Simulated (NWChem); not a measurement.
**CAM-B3LYP/jorge-DZP run of SOF2 (thionyl fluoride)**

What is the vertical ionisation energy of SOF2 (thionyl fluoride) at CAM-B3LYP/jorge-DZP? 

Program for the calculation: NWChem 7.3.0.

**Experimental background.**

Rotational spectroscopy of the gas gives, in the A-reduction, $A = 8614.8$ MHz, $B = 8356.95$ MHz and $C = 4952.94$ MHz, as compiled in a reference work [4]. These constants include vibrational averaging, which usually leaves them a few tenths of a percent below those of the static equilibrium structure. That difference far exceeds the last digits quoted, so a calculation without vibrational corrections should not be judged by them.

The molecule is pyramidal, with sulfur at the apex. Compiled bond lengths are $141.2$ pm for S–O [1] and $1.585 \pm 0.005$ Å for S–F [2]. The F–S–O angle is $106.8^\circ$ [1] and the F–S–F angle $92.8 \pm 1^\circ$ [2]. A rigid molecule built from these four values, with the most abundant isotopes, reproduces the three rotational constants to roughly $0.1\,\%$. This shows that the figures are mutually consistent, but not that they are independent.

The total dipole moment is $1.63$ D, also a compiled value [3]. By symmetry it lies in the mirror plane that contains the S–O bond.

The F 1s binding energy depends most on an outside calibration. Gas-phase photoelectron spectroscopy with Mg K$\alpha$ radiation puts it at $693.6$ eV, on a scale where F 1s of CHF$_3$ lies at $694.4$ eV [5]. Any revision of that reference moves the value equally. A Hartree–Fock orbital energy omits the relaxation around the core hole and so overestimates the binding energy.

Sources

[1] a printed reference work, on bond angles and electron pair repulsion in molecules
[2] a printed reference work, on bond lengths and angles of inorganic molecules
[3] a printed reference work, on dielectric and dipole properties of inorganic substances
[4] a printed reference work, on rotational and centrifugal distortion constants of asymmetric rotors
[5] a printed reference work, on fluorine core-level binding energies from photoelectron spectroscopy

This is context; the session makes no direct comparison.

## (1) The molecule

SOF2 has 4 atoms, charge 0, and is taken as a singlet. As SMILES, `O=S(F)F`. Geometry: relaxed at PBE0-D4/def2-TZVP.

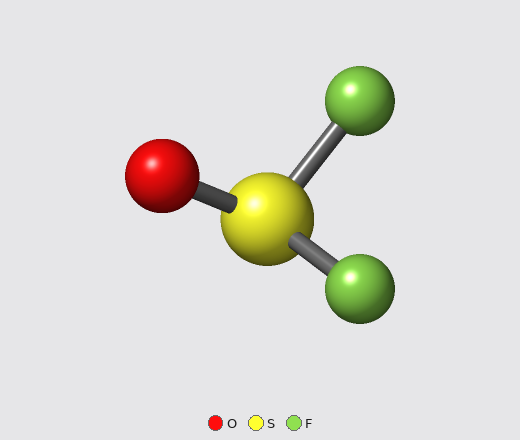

Viewed from a chosen angle; oxygen red, sulfur yellow, fluorine green.

## (2) A single-point energy at CAM-B3LYP/jorge-DZP

Input file f2os.nw:

```
start f2os
title "F2OS CAM-B3LYP"
memory total 2200 mb
charge 0
geometry units angstroms noautosym nocenter noautoz
O      0.932400     0.066600    -1.017800
S     -0.151300    -0.426200    -0.245700
F     -1.124400     0.804200     0.000400
F      0.343300    -0.444600     1.263100
end
basis spherical bse
* library jorge-DZP
end
dft
xc xcamb88 1.00 lyp 0.81 vwn_5 0.19 hfexch 1.00
cam 0.33 cam_alpha 0.19 cam_beta 0.46
grid fine
convergence energy 1e-08
direct
iterations 100
mulliken
noprint "final vectors analysis"
end
task dft
```

Started as:

```
$ nwchem f2os.nw > f2os.out
```

What it wrote (excerpt; [...] marks lines left out):

```text
[...]
          Wavefunction type:  closed shell.
          No. of atoms     :     4
          No. of electrons :    42
[...]
          Charge           :     0
          Spin multiplicity:     1
[...]
          AO basis - number of functions:    69
[...]
              XC Information
              --------------
                     Hartree-Fock (Exact) Exchange  1.000
                   CAM-Becke88 Exchange Functional  1.000
                      VWN V Correlation Functional  0.190 local
              Lee-Yang-Parr Correlation Functional  0.810
[...]
 d= 0,ls=0.0,diis     1   -672.8853320154 -8.67D+02  2.37D-02  3.43D+00     2.5
[...]
 d= 0,ls=0.0,diis    10   -673.0549113082 -7.19D-09  1.14D-06  6.93D-09    22.5
         Total DFT energy =     -673.054911308193
      One electron energy =    -1315.974992215302
           Coulomb energy =      504.227053909903
    Exchange-Corr. energy =      -55.236504182794
 Nuclear repulsion energy =      193.929531180000
[...]
      Total Density - Mulliken Population Analysis
     ---------------------------------------------
    Atom       Charge   Shell Charges
 -----------   ------   -------------------------------------------------------
    1 O    8     8.40   0.95  1.03  0.87  0.96  3.41  1.16  0.02
    2 S   16    15.08   0.32  0.74  0.76  0.16  2.00  1.23  0.56  5.67  0.63  1.86  0.56  0.60
    3 F    9     9.26   0.95  1.02  0.89  1.05  3.99  1.34  0.00
    4 F    9     9.26   0.95  1.02  0.89  1.05  3.99  1.34  0.00
[...]
```

Run time: 23 s. Hardware: 1 thread of Intel Xeon Platinum 8259CL at 2.50GHz (Skylake/Cascade Lake), shared host; peak memory 0.11 GiB.

## (3) The doublet cation, same level

Input file sp.nw:

```
start sp
title "F2OS CAM-B3LYP"
memory stack 880 mb heap 220 mb global 1100 mb
charge 1

geometry units angstrom noautosym nocenter noautoz
  O     0.932400    0.066600   -1.017800
  S    -0.151300   -0.426200   -0.245700
  F    -1.124400    0.804200    0.000400
  F     0.343300   -0.444600    1.263100
end

basis spherical bse
  * library jorge-DZP
end

dft
  xc xcamb88 1.00 lyp 0.81 vwn_5 0.19 hfexch 1.00
  cam 0.33 cam_alpha 0.19 cam_beta 0.46
  mult 2
  grid fine
  convergence energy 1e-08
  direct
  iterations 100
  mulliken
  print low
end

task dft energy
```

Started as:

```
$ nwchem sp.nw > sp.out
```

What it wrote (excerpt; [...] marks lines left out):

```text
[...]
 d= 0,ls=0.0,diis     1   -672.3731207386 -8.66D+02  1.18D-02  1.08D+00     2.7
[...]
 d= 0,ls=0.0,diis    15   -672.5951735144 -1.81D-09  3.25D-07  2.36D-10    37.7
[...]
         Total DFT energy =     -672.595173514419
      One electron energy =    -1302.423786266419
           Coulomb energy =      490.692144679340
    Exchange-Corr. energy =      -54.793063107340
 Nuclear repulsion energy =      193.929531180000
[...]
      Total Density - Mulliken Population Analysis
     ---------------------------------------------
    Atom       Charge   Shell Charges
 -----------   ------   -------------------------------------------------------
    1 O    8     8.02   0.95  1.03  0.92  0.97  3.28  0.86  0.02
    2 S   16    14.79   0.32  0.74  0.76  0.16  2.00  1.26  0.36  5.67  0.62  1.91  0.41  0.58
    3 F    9     9.10   0.96  1.02  0.91  1.05  3.94  1.21  0.01
    4 F    9     9.10   0.96  1.02  0.91  1.05  3.94  1.21  0.01
[...]
      <S2> =      0.7628 (Exact =     0.7500)
[...]
```

Wall time 38 s (1 thread of Intel Xeon Platinum 8259CL at 2.50GHz (Skylake/Cascade Lake), shared host); peak memory 0.11 GiB.

## (4) What came out

Level: CAM-B3LYP/jorge-DZP.

```
                                          quantity          value
                        singlet SOF2: total energy  -673.05491 Eh
                       singlet SOF2: dipole moment         1.92 D
                      doublet cation: total energy  -672.59517 Eh
                              doublet cation: ⟨S²⟩          0.763
vertical ionisation energy (to the doublet cation)      12.510 eV
```

In words: Removing an electron at fixed nuclei costs 12.51 eV (288 kcal/mol). Mulliken charges (doublet cation) run from -0.10 on F3 to +1.21 on S2.
